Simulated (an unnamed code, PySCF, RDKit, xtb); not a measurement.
**CS2: from the formula to a structure**

Task: start from the formula CS2, draw up candidate structures, narrow them down in stages, and characterise the one that lies lowest at 298.15 K.

Plan: many cheap relaxations first (GFN2-xTB), then density-functional screening, relaxation at PBE0-D3(BJ)/def2-SVP, vibrations and a final energy. The numbers are computed, not measured.

3 further runs of the same task are left out: 3 set aside as unsound or not needed.

### 1 Possible bonding patterns

All bonding patterns within simple valence rules are listed by program: one Lewis structure each, at most two rings and one unusual centre or charged pair. O–O, O–halogen and N–halogen bonds and N–N–N chains are not drawn. That gives 1 candidate.

| label | SMILES | spin |
| --- | --- | --- |
| c466 | S=C=S | singlet |

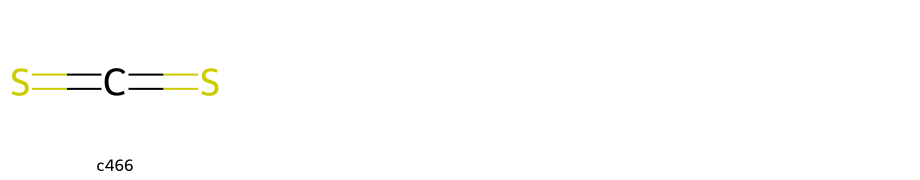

Structural formulas of the candidates.

Candidates are built by distance geometry, with a force field where one applies, in up to four conformers (letters a to d). 2 starts with atoms placed at random are added, to find patterns that the rules miss.

### 2 Search with GFN2-xTB

All 3 starts are relaxed the same way. One of them, c466a (enumerated, embedded by distance geometry and MMFF94), in full:

start.xyz

```xyz
3
c466a
C     -2.788989     2.866815     0.878785
S     -3.906294     2.132700    -0.333599
S     -1.624434     3.528215     2.075962
```

Started as:

```
xtb start.xyz --gfn 2 --opt
```

Standard output, shortened:

```text
* xtb version 6.7.1
[...]
          :  # basis functions                  24          :
[...]
          :  # electrons                        16          :
[...]
          :  Hamiltonian                  GFN2-xTB          :
[...]
          :  net charge                          0          :
          :  unpaired electrons                  0          :
[...]
   *** convergence criteria satisfied after 13 iterations ***
[...]
   *** GEOMETRY OPTIMIZATION CONVERGED AFTER 7 ITERATIONS ***
[...]
   *** convergence criteria satisfied after 3 iterations ***
[...]
         ::                     SUMMARY                     ::
         :::::::::::::::::::::::::::::::::::::::::::::::::::::
         :: total energy              -8.610842114345 Eh    ::
         :: gradient norm              0.000261516591 Eh/a0 ::
         :: HOMO-LUMO gap              3.237600329326 eV    ::
         ::.................................................::
         :: SCC energy                -8.701187093253 Eh    ::
         :: -> isotropic ES            0.002018414368 Eh    ::
         :: -> anisotropic ES          0.000303938818 Eh    ::
         :: -> anisotropic XC          0.001510651458 Eh    ::
         :: -> dispersion             -0.001939889449 Eh    ::
         :: repulsion energy           0.090344978907 Eh    ::
         :: add. restraining           0.000000000000 Eh    ::
         :: total charge               0.000000000000 e     ::
         :::::::::::::::::::::::::::::::::::::::::::::::::::::
[...]
         8        2.0000           -0.4196894             -11.4203 (HOMO)
         9                         -0.3007097              -8.1827 (LUMO)
[...]
     #   Z          covCN         q      C6AA      α(0)
     1   6          1.953     0.107    28.421     8.609
     2  16          1.044    -0.054   141.396    20.111
     3  16          1.044    -0.054   141.396    20.111
[...]
     #   Z sym  total        # sym  WBO       # sym  WBO       # sym  WBO
 ---------------------------------------------------------------------------
     1   6      3.947 --     2      1.973     3      1.973
     2  16      2.489 --     1      1.973     3      0.516
     3  16      2.489 --     1      1.973     2      0.516
 ---------------------------------------------------------------------------
[...]
molecular dipole:
                 x           y           z       tot (Debye)
 q only:        0.000      -0.000      -0.000
   full:        0.000      -0.000      -0.000       0.000
molecular quadrupole (traceless):
[...]
          | TOTAL ENERGY               -8.610842114345 Eh   |
          | GRADIENT NORM               0.000261516591 Eh/α |
          | HOMO-LUMO GAP               3.237600329326 eV   |
           -------------------------------------------------
[...]
```

### 3 What the search left

3 of the 3 relaxations converged; 1 ended on a minimum already found. 2 distinct structures remain:

| label | start | SMILES after | spin | energy (kcal/mol) |
| --- | --- | --- | --- | --- |
| c466a | drawn | S=C=S | singlet | 0.0 |
| c500 | random | [C-]1=[S+]S1 | singlet | 53.7 |

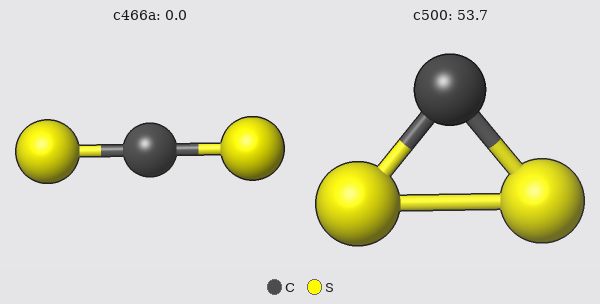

The 2 lowest minima that did not fall apart, with their GFN2-xTB energies in kcal/mol.

### 4 Second filter: single points

A choice of the minima (the low ones first, few conformers of a pattern, up to a cap) and the lowest that fell apart get a single point at r2SCAN-D4/def2-SVP on the tight-binding geometry, and one at HF/STO-3G for comparison. The lowest singlets are also tried as triplets at the same geometry (label ending in t). The first, c466a:

input.yaml

```yaml
crystal:
  periodic: [false, false, false]
  atoms:
    - {symbol: C, position_ang: [-2.773180, 2.842494, 0.873702]}
    - {symbol: S, position_ang: [-3.755899, 2.241671, -0.163899]}
    - {symbol: S, position_ang: [-1.790638, 3.443564, 1.911345]}
basis:
  gaussian:
    orbitals: def2-SVP
hamiltonian:
  xc: r2scan
  dispersion: d4
scf:
  lower_state_search: "off"
```

Started as:

```
dft run input.yaml --threads 1 --pin off --max-ram 2610MiB --events-out events.jsonl --progress --plain --runs-dir runs
```

Standard output, shortened:

```text
Warning: RAYON_NUM_THREADS=1 ignored (pool sized by the plan → 1); use --threads N
Functional definition: r2SCAN
  name "r2SCAN"
[...]
568 factors; their error is unknown
[...]
mean field -22698.23146716 eV, -834.1446210044 hartree, gradient 5.9e-6 eV, S^2 0.000000; 0 other end points of the search recorded, 0 dependent functions left out
reference -22698.23147192 eV, -834.1446211791 hartree; 19, 19 occupied and 31, 31 virtual orbitals, 568 factors
Total energy: -22698.24748206 eV, -834.1452095410 hartree
Checks for a lower state left out: stability, starts, cluster_reference, orbital_swaps, neighbouring_geometries, increment
```

It took 0.8 s on 1 thread of Arm Neoverse V2, shared host.

Relative energies in kcal/mol, each column from its lowest structure that stays in one piece:

| label | SMILES | spin | GFN2-xTB | HF/STO-3G | r2SCAN-D4/def2-SVP |
| --- | --- | --- | --- | --- | --- |
| c466a | S=C=S | singlet | 0.0 | 0.0 | 0.0 |
| c466at | S=C=S | triplet | – | – | 83.0 |
| c500 | [C-]1=[S+]S1 | singlet | 53.7 | 70.7 | 83.1 |
| c500t | [C-]1=[S+]S1 | triplet | – | – | 122.4 |

### 5 Third filter: density-functional geometries

3 candidates are relaxed at PBE0-D3(BJ)/def2-SVP (chosen among the lowest in one piece, with other spins of them). The first, c466a:

input.yaml, as its differences from that of step 4:

```diff
@@ -9,6 +9,8 @@
     orbitals: def2-SVP
-hamiltonian:
-  xc: r2scan
-  dispersion: d4
 scf:
   lower_state_search: "off"
+relax:
+  f_tol: 0.003
+hamiltonian:
+  xc: {name: PBE0}
+  dispersion: d3bj
```

Started as:

```
dft run input.yaml --threads 1 --pin off --max-ram 2610MiB --events-out events.jsonl --progress --plain --runs-dir runs
```

Standard output, shortened:

```text
Warning: RAYON_NUM_THREADS=1 ignored (pool sized by the plan → 1); use --threads N
[...]
Functional definition: PBE0
  name "PBE0"
[...]
505 factors; integrals over basis functions are off by at most 1.4e-4 eV
[...]
mean field -22691.24691806 eV, -833.8879435590 hartree, gradient 4.5e-6 eV, S^2 0.000000; 0 other end points of the search recorded, 0 dependent functions left out
[...]
reference -22691.24692914 eV, -833.8879439663 hartree; 19, 19 occupied and 31, 31 virtual orbitals, 505 factors
relax step   1: F+E_penalty+E_count = -22691.31281570 eV  Δ(F+E_penalty+E_count) = +0.000e0 eV  max|allowed force component| = 2.214e-1 eV/Å  Δτ_max = 0.0000 Å  (13 SCF iters, accepted)
[...]
relax step   2: F+E_penalty+E_count = -22691.31434612 eV  Δ(F+E_penalty+E_count) = -1.530e-3 eV  max|allowed force component| = 9.282e-2 eV/Å  Δτ_max = 0.0033 Å  (15 SCF iters, accepted)
[...]
relax step   3: F+E_penalty+E_count = -22691.31467683 eV  Δ(F+E_penalty+E_count) = -3.307e-4 eV  max|allowed force component| = 1.055e-3 eV/Å  Δτ_max = 0.0024 Å  (15 SCF iters, accepted)
Total energy: -22691.31468792 eV, -833.8904340556 hartree
Atom 0 at    -2.773204     2.842530     0.873709 Å, force    -0.000316     0.000436     0.000072 eV/Å
Atom 1 at    -3.759460     2.239468    -0.167675 Å, force    -0.000739    -0.000767    -0.000983 eV/Å
Atom 2 at    -1.787053     3.445731     1.915114 Å, force     0.001055     0.000331     0.000911 eV/Å
Dipole moment:    -0.000006     0.000007     0.000001 e Å
Checks for a lower state left out: stability, starts, cluster_reference, orbital_swaps, neighbouring_geometries, increment
```

Wall time 1.7 s (1 thread of Arm Neoverse V2, shared host).

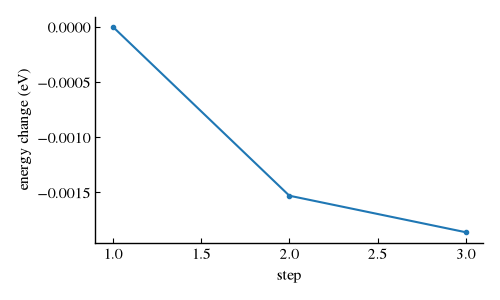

Energy along the run, all evaluated steps.

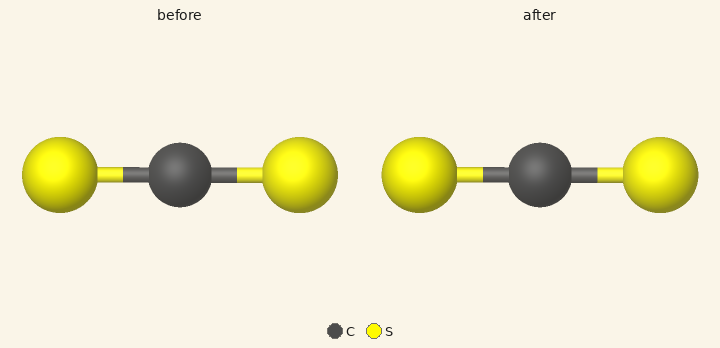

Before and after, at one scale.

After the run. Bond lengths: C1–S2 1.556 Å, C1–S3 1.556 Å. Angles: S2–C1–S3 180.0°.

### 6 Ranking at PBE0-D3(BJ)/def2-SVP

| label | spin | r2SCAN-D4/def2-SVP (kcal/mol) | PBE0-D3(BJ)/def2-SVP, relaxed (kcal/mol) | time |
| --- | --- | --- | --- | --- |
| c466a | singlet | 0.0 | 0.0 | 1.7 s |
| c466at | triplet | 83.0 | 77.4 | 1.8 min |
| c500 | singlet | 83.1 | 79.1 | 2.9 s |

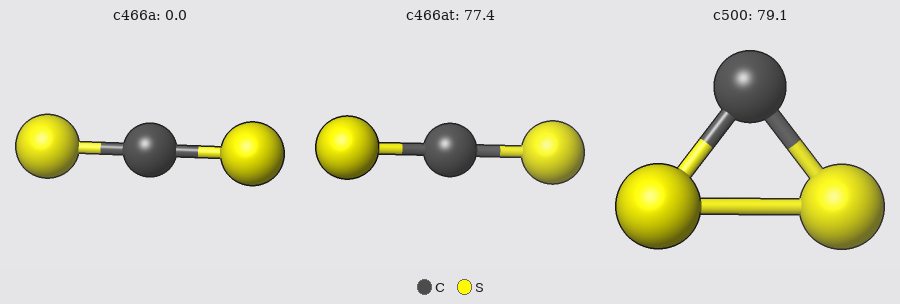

The relaxed structures, with energies at PBE0-D3(BJ)/def2-SVP in kcal/mol.

### 7 Are they minima? Harmonic frequencies

The lowest few in one piece go on as finalists. Harmonic vibrations at PBE0-D3(BJ)/def2-SVP test each finalist and give the zero-point energy and the thermal terms. The first, c466a:

input.yaml

```yaml
crystal:
  periodic: [false, false, false]
  atoms:
    - {symbol: C, position_ang: [0.000000, 0.000000, 0.000000]}
    - {symbol: S, position_ang: [0.000000, 0.000000, 1.555914]}
    - {symbol: S, position_ang: [0.000000, 0.000000, -1.555914]}
basis:
  gaussian: {orbitals: def2-SVP}
hamiltonian: {xc: pbe0, dispersion: d3bj}
scf: {lower_state_search: off}
phonons: {}
```

Started as:

```
dft run input.yaml --threads 1 --pin off --max-ram 2610MiB --events-out events.jsonl --progress --plain --runs-dir runs
```

Standard output, shortened:

```text
Warning: RAYON_NUM_THREADS=1 ignored (pool sized by the plan → 1); use --threads N
[... 2 set-up lines as earlier in the session ...]
[...]
505 factors; integrals over basis functions are off by at most 2.1e-4 eV
[...]
mean field -22691.24886515 eV, -833.8880151134 hartree, gradient 8.8e-7 eV, S^2 0.000000; 0 other end points of the search recorded, 0 dependent functions left out
[...]
reference -22691.24887625 eV, -833.8880155211 hartree; 19, 19 occupied and 31, 31 virtual orbitals, 505 factors
[...]
505 factors; integrals over basis functions are off by at most 2.1e-4 eV
[...]
mean field -22691.24884566 eV, -833.8880143970 hartree, gradient 1.6e-6 eV, S^2 0.000000; 0 other end points of the search recorded, 0 dependent functions left out
[...]
reference -22691.24885675 eV, -833.8880148048 hartree; 19, 19 occupied and 31, 31 virtual orbitals, 505 factors
[...]
reference -22691.24873354 eV, -833.8880102769 hartree; 19, 19 occupied and 31, 31 virtual orbitals, 505 factors
[...]
505 factors; integrals over basis functions are off by at most 2.1e-4 eV
[...]
mean field -22691.24867543 eV, -833.8880081413 hartree, gradient 1.0e-6 eV, S^2 0.000000; 0 other end points of the search recorded, 0 dependent functions left out
[...]
reference -22691.24868652 eV, -833.8880085490 hartree; 19, 19 occupied and 31, 31 virtual orbitals, 505 factors
Total energy: -22691.31468795 eV, -833.8904340566 hartree
Atom 0 at     0.000000     0.000000     0.000000 Å, force    -0.000000     0.000000    -0.000000 eV/Å
Atom 1 at     0.000000     0.000000     1.555914 Å, force     0.000000     0.000000     0.001384 eV/Å
Atom 2 at     0.000000     0.000000    -1.555914 Å, force     0.000000    -0.000000    -0.001384 eV/Å
Dipole moment:    -0.000000     0.000000    -0.000000 e Å
Vibrations: 409.50 409.50 698.14 1622.26 cm⁻¹, zero-point energy 0.194618 eV
Checks for a lower state left out: stability, starts, cluster_reference, orbital_swaps, neighbouring_geometries, increment
```

Run time: 6.6 s. Hardware: 1 thread of Arm Neoverse V2, shared host.

### 8 c466at is a saddle point: moving off it

The lowest mode of c466at is imaginary, 419i cm⁻¹. The structure is pushed 0.25 Å along it and relaxed again.

input.yaml

```yaml
crystal:
  periodic: [false, false, false]
  atoms:
    - symbol: C
      position_ang: [-0.198142, -0.153421, 0.004678]
    - symbol: S
      position_ang: [0.031367, 0.030105, 1.608467]
    - symbol: S
      position_ang: [0.035136, 0.026471, -1.604102]
basis:
  gaussian:
    orbitals: def2-SVP
relax:
  f_tol: 0.003
magnetization:
  spin_polarized: true
  initial_magnetization: 2
hamiltonian:
  xc: {name: PBE0}
  dispersion: d3bj
```

Started as:

```
dft run input.yaml --threads 1 --pin off --max-ram 2610MiB --events-out events.jsonl --progress --plain --runs-dir runs
```

Standard output, shortened:

```text
Warning: RAYON_NUM_THREADS=1 ignored (pool sized by the plan → 1); use --threads N
[...]
[... 2 set-up lines as earlier in the session ...]
[...]
502 factors; integrals over basis functions are off by at most 3.7e-4 eV
[...]
mean field -22688.08972300 eV, -833.7719187808 hartree, gradient 2.4e-6 eV, S^2 2.006480; 2 other end points of the search recorded, 0 dependent functions left out
[...]
reference -22688.08973465 eV, -833.7719192088 hartree; 20, 18 occupied and 30, 32 virtual orbitals, 502 factors
relax step   1: F+E_penalty+E_count = -22688.15468272 eV  Δ(F+E_penalty+E_count) = +0.000e0 eV  max|allowed force component| = 1.110e0 eV/Å  Δτ_max = 0.0000 Å  (75 SCF iters, accepted)
[...]
relax step   7: F+E_penalty+E_count = -22688.61010284 eV  Δ(F+E_penalty+E_count) = -8.520e-6 eV  max|allowed force component| = 5.492e-3 eV/Å  Δτ_max = 0.0009 Å  (32 SCF iters, accepted)
[...]
relax step   8: F+E_penalty+E_count = -22688.61010375 eV  Δ(F+E_penalty+E_count) = -9.097e-7 eV  max|allowed force component| = 7.018e-5 eV/Å  Δτ_max = 0.0001 Å  (26 SCF iters, accepted)
504 factors; integrals over basis functions are off by at most 2.6e-4 eV
[...]
mean field -22688.54306673 eV, -833.7885788556 hartree, gradient 2.9e-5 eV, S^2 2.005514; 2 other end points of the search recorded, 0 dependent functions left out
[...]
reference -22688.54307849 eV, -833.7885792876 hartree; 20, 18 occupied and 30, 32 virtual orbitals, 504 factors
Total energy: -22688.61011550 eV, -833.7910428524 hartree
Atom 0 at    -0.433317    -0.338108     0.002992 Å, force    -0.000070    -0.000055    -0.000011 eV/Å
Atom 1 at     0.149341     0.122429     1.451923 Å, force     0.000037     0.000029     0.000056 eV/Å
Atom 2 at     0.152337     0.118834    -1.445871 Å, force     0.000033     0.000026    -0.000045 eV/Å
Dipole moment:     0.106896     0.083946     0.000006 e Å
```

Run time: 16 s. Hardware: 1 thread of Arm Neoverse V2, shared host.

The energy changes by -14.98 kcal/mol.

### 9 Thermal terms of the finalists

At 298.15 K and 1 atm, ideal gas, rigid rotor and harmonic oscillator:

| label | SMILES | spin | point group | lowest mode (cm⁻¹) | zero-point (kcal/mol) | G − E (kcal/mol) |
| --- | --- | --- | --- | --- | --- | --- |
| c466a | S=C=S | singlet | D∞h | 410 | 4.5 | -9.9 |
| c466at | S=C=S | triplet | C2v | 284 | 3.1 | -13.4 |
| c500 | [C]1[S][S]1 ‡ | singlet | C2v | 521 | 2.9 | -13.0 |

‡ marks the bonded skeleton alone, with all bonds drawn single: no Lewis structure was assigned that passes a check against the bond lengths.

### 10 Energies at the top level

Each finalist gets a single point at CCSD(T)/def2-TZVPP.

c466a, CCSD(T)/def2-TZVPP:

input.yaml

```yaml
basis:
  gaussian:
    orbitals: def2-TZVPP
crystal:
  periodic: [false, false, false]
  atoms:
    - {symbol: C, position_ang: [0.000000, 0.000000, 0.000000]}
    - {symbol: S, position_ang: [0.000000, 0.000000, 1.555914]}
    - {symbol: S, position_ang: [0.000000, 0.000000, -1.555914]}
correlation:
  method: ccsd_t
  frozen_orbitals: {S: 5, C: 1}
```

Started as:

```
dft run input.yaml --threads 1 --pin off --max-ram 2610MiB --events-out events.jsonl --progress --plain --runs-dir runs
```

Standard output, shortened:

```text
Warning: RAYON_NUM_THREADS=1 ignored (pool sized by the plan → 1); use --threads N
Functional definition: HF
  name "HF"
[...]
680 factors; integrals over basis functions are off by at most 1.1e-3 eV
[...]
mean field -22665.94626574 eV, -832.9581617359 hartree, gradient 2.5e-6 eV, S^2 0.000000; 0 other end points of the search recorded, 0 dependent functions left out
11 core orbitals not correlated: weight in the atoms' cores, before any rotation towards them, 1.000 or more for the frozen orbitals, at most 0.000 for the correlated occupied ones
reference -22665.94626574 eV, -832.9581617359 hartree; 8, 8 occupied and 96, 96 virtual orbitals, 680 factors
second order -13.46805244 eV of doubles, -0.00000000 eV of singles
cycle   1  -13.20658064 eV  change    2.6e-1 eV  update   1.3e-1
[...]
cycle   9  -13.80456448 eV  change   -3.6e-6 eV  update   9.4e-6
perturbative correction -0.95766406 eV, -0.0351935051 hartree
Total energy: -22680.70849429 eV, -833.5006636287 hartree
```

It took 3.9 s on 1 thread of Arm Neoverse V2, shared host.

### 11 c466at at CCSD(T)/def2-TZVPP

input.yaml

```yaml
crystal:
  periodic: [false, false, false]
  atoms:
    - {symbol: C, position_ang: [-0.433317, -0.338108, 0.002992]}
    - {symbol: S, position_ang: [0.149341, 0.122429, 1.451923]}
    - {symbol: S, position_ang: [0.152337, 0.118834, -1.445871]}
basis:
  gaussian: {orbitals: def2-TZVPP}
scf: {omitted_lower_state_checks: [cluster_reference]}
magnetization: {spin_polarized: true, initial_magnetization: 2}
correlation: {method: ccsd_t, frozen_orbitals: {S: 5, C: 1}}
```

Started as:

```
dft run input.yaml --threads 1 --pin off --max-ram 2610MiB --events-out events.jsonl --progress --plain --runs-dir runs
```

Standard output, shortened:

```text
Warning: RAYON_NUM_THREADS=1 ignored (pool sized by the plan → 1); use --threads N
[... 2 set-up lines as earlier in the session ...]
[...]
682 factors; integrals over basis functions are off by at most 6.0e-4 eV
[...]
mean field -22664.04069519 eV, -832.8881333097 hartree, gradient 2.4e-6 eV, S^2 2.038861; 6 other end points of the search recorded, 0 dependent functions left out
11 core orbitals not correlated: weight in the atoms' cores, before any rotation towards them, 1.000 or more for the frozen orbitals, at most 0.000 for the correlated occupied ones
reference -22664.04069519 eV, -832.8881333097 hartree; 9, 7 occupied and 95, 97 virtual orbitals, 682 factors
second order -12.09436571 eV of doubles, -0.00000000 eV of singles
cycle   1  -12.43815053 eV  change   -3.4e-1 eV  update   1.2e-1
[...]
cycle  12  -13.03502349 eV  change    9.6e-6 eV  update   1.1e-5
perturbative correction -0.81845735 eV, -0.0300777529 hartree
Total energy: -22677.89417603 eV, -833.3972393405 hartree
Checks for a lower state left out: cluster_reference
```

Run time: 15 s. Hardware: 1 thread of Arm Neoverse V2, shared host; peak memory 0.62 GiB.

For c500 the log finds that unrestricted Hartree-Fock orbitals lie lower, a sign to watch the closed-shell reference there.

### 12 Free energies and the winner

Energies in kcal/mol from c466a; G adds the thermal terms to the CCSD(T)/def2-TZVPP energy. The columns left of the relaxed level are at the tight-binding geometries.

| label | SMILES | spin | r2SCAN-D4/def2-SVP | PBE0-D3(BJ)/def2-SVP | HF/def2-TZVPP | MP2/def2-TZVPP | CCSD(T)/def2-TZVPP | G | share at equilibrium | T1 |
| --- | --- | --- | --- | --- | --- | --- | --- | --- | --- | --- |
| c466a | S=C=S | singlet | 0.0 | 0.0 | 0.0 | 0.0 | 0.0 | 0.0 | 100.0 % | 0.020 |
| c466at | S=C=S | triplet | 83.0 | 62.4 | 43.9 | 75.6 | 64.9 | 61.4 | < 0.1 % | 0.030 |
| c500 | [C]1[S][S]1 ‡ | singlet | 83.1 | 79.1 | 70.0 | 78.0 | 69.9 | 66.8 | < 0.1 % | 0.026 |

‡ marks the bonded skeleton alone, with all bonds drawn single: no Lewis structure was assigned that passes a check against the bond lengths.

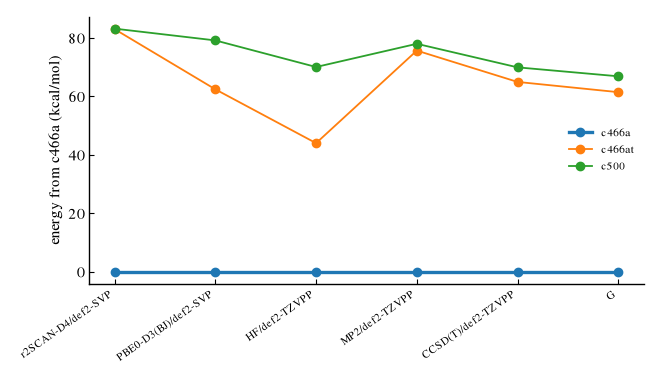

The finalists at each level, measured from c466a.

Lowest found: c466a, `S=C=S`, a singlet of point group D∞h. Bond lengths: C1–S2 1.556 Å, C1–S3 1.556 Å. Angles: S2–C1–S3 180.0°.

```xyz
3

C     0.0000    0.0000    0.0000
S     0.0000    0.0000    1.5559
S     0.0000    0.0000   -1.5559
```

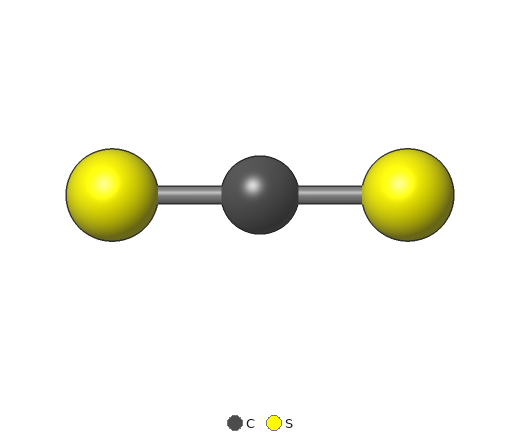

The lowest structure found, seen from a chosen angle (carbon dark grey, sulfur yellow).

### 13 Density, orbitals and dipole (PBE0/def2-TZVPD)

input.yaml

```yaml
crystal:
  periodic: [false, false, false]
  atoms:
    - {symbol: C, position_ang: [0.000000, 0.000000, 0.000000]}
    - {symbol: S, position_ang: [0.000000, 0.000000, 1.555914]}
    - {symbol: S, position_ang: [0.000000, 0.000000, -1.555914]}
basis:
  gaussian:
    orbitals: def2-TZVPD
hamiltonian:
  xc: pbe0
output: {forces: true, orbitals: {seedname: orbitals}}
```

Started as:

```
dft run input.yaml --threads 1 --pin off --max-ram 2610MiB --events-out events.jsonl --progress --plain --runs-dir runs
```

Standard output, shortened:

```text
Warning: RAYON_NUM_THREADS=1 ignored (pool sized by the plan → 1); use --threads N
[... 2 set-up lines as earlier in the session ...]
[...]
804 factors; their error is unknown
[...]
mean field -22699.91377702 eV, -834.2064447515 hartree, gradient 1.3e-5 eV, S^2 0.000000; 0 other end points of the search recorded, 0 dependent functions left out
[...]
reference -22699.91381906 eV, -834.2064462963 hartree; 19, 19 occupied and 110, 110 virtual orbitals, 804 factors
Total energy: -22699.91381906 eV, -834.2064462963 hartree
Atom 0 at     0.000000     0.000000     0.000000 Å, force    -0.000000    -0.000000    -0.000000 eV/Å
Atom 1 at     0.000000     0.000000     1.555914 Å, force     0.000000     0.000000    -0.409818 eV/Å
Atom 2 at     0.000000     0.000000    -1.555914 Å, force     0.000000     0.000000     0.409818 eV/Å
Dipole moment:     0.000000     0.000000     0.000000 e Å
```

It took 3.3 s on 1 thread of Arm Neoverse V2, shared host.

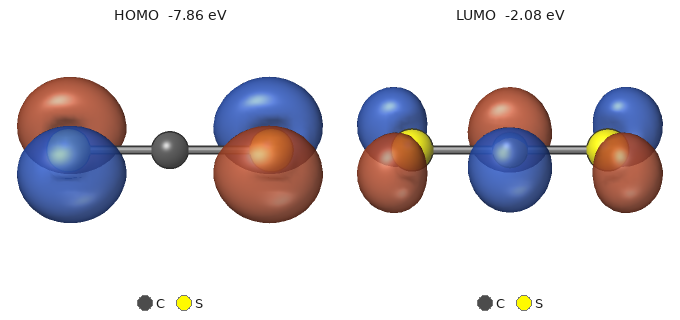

Frontier orbitals of this run, surfaces at ±0.2 Å^-3/2.

[end of part 1 of 2]
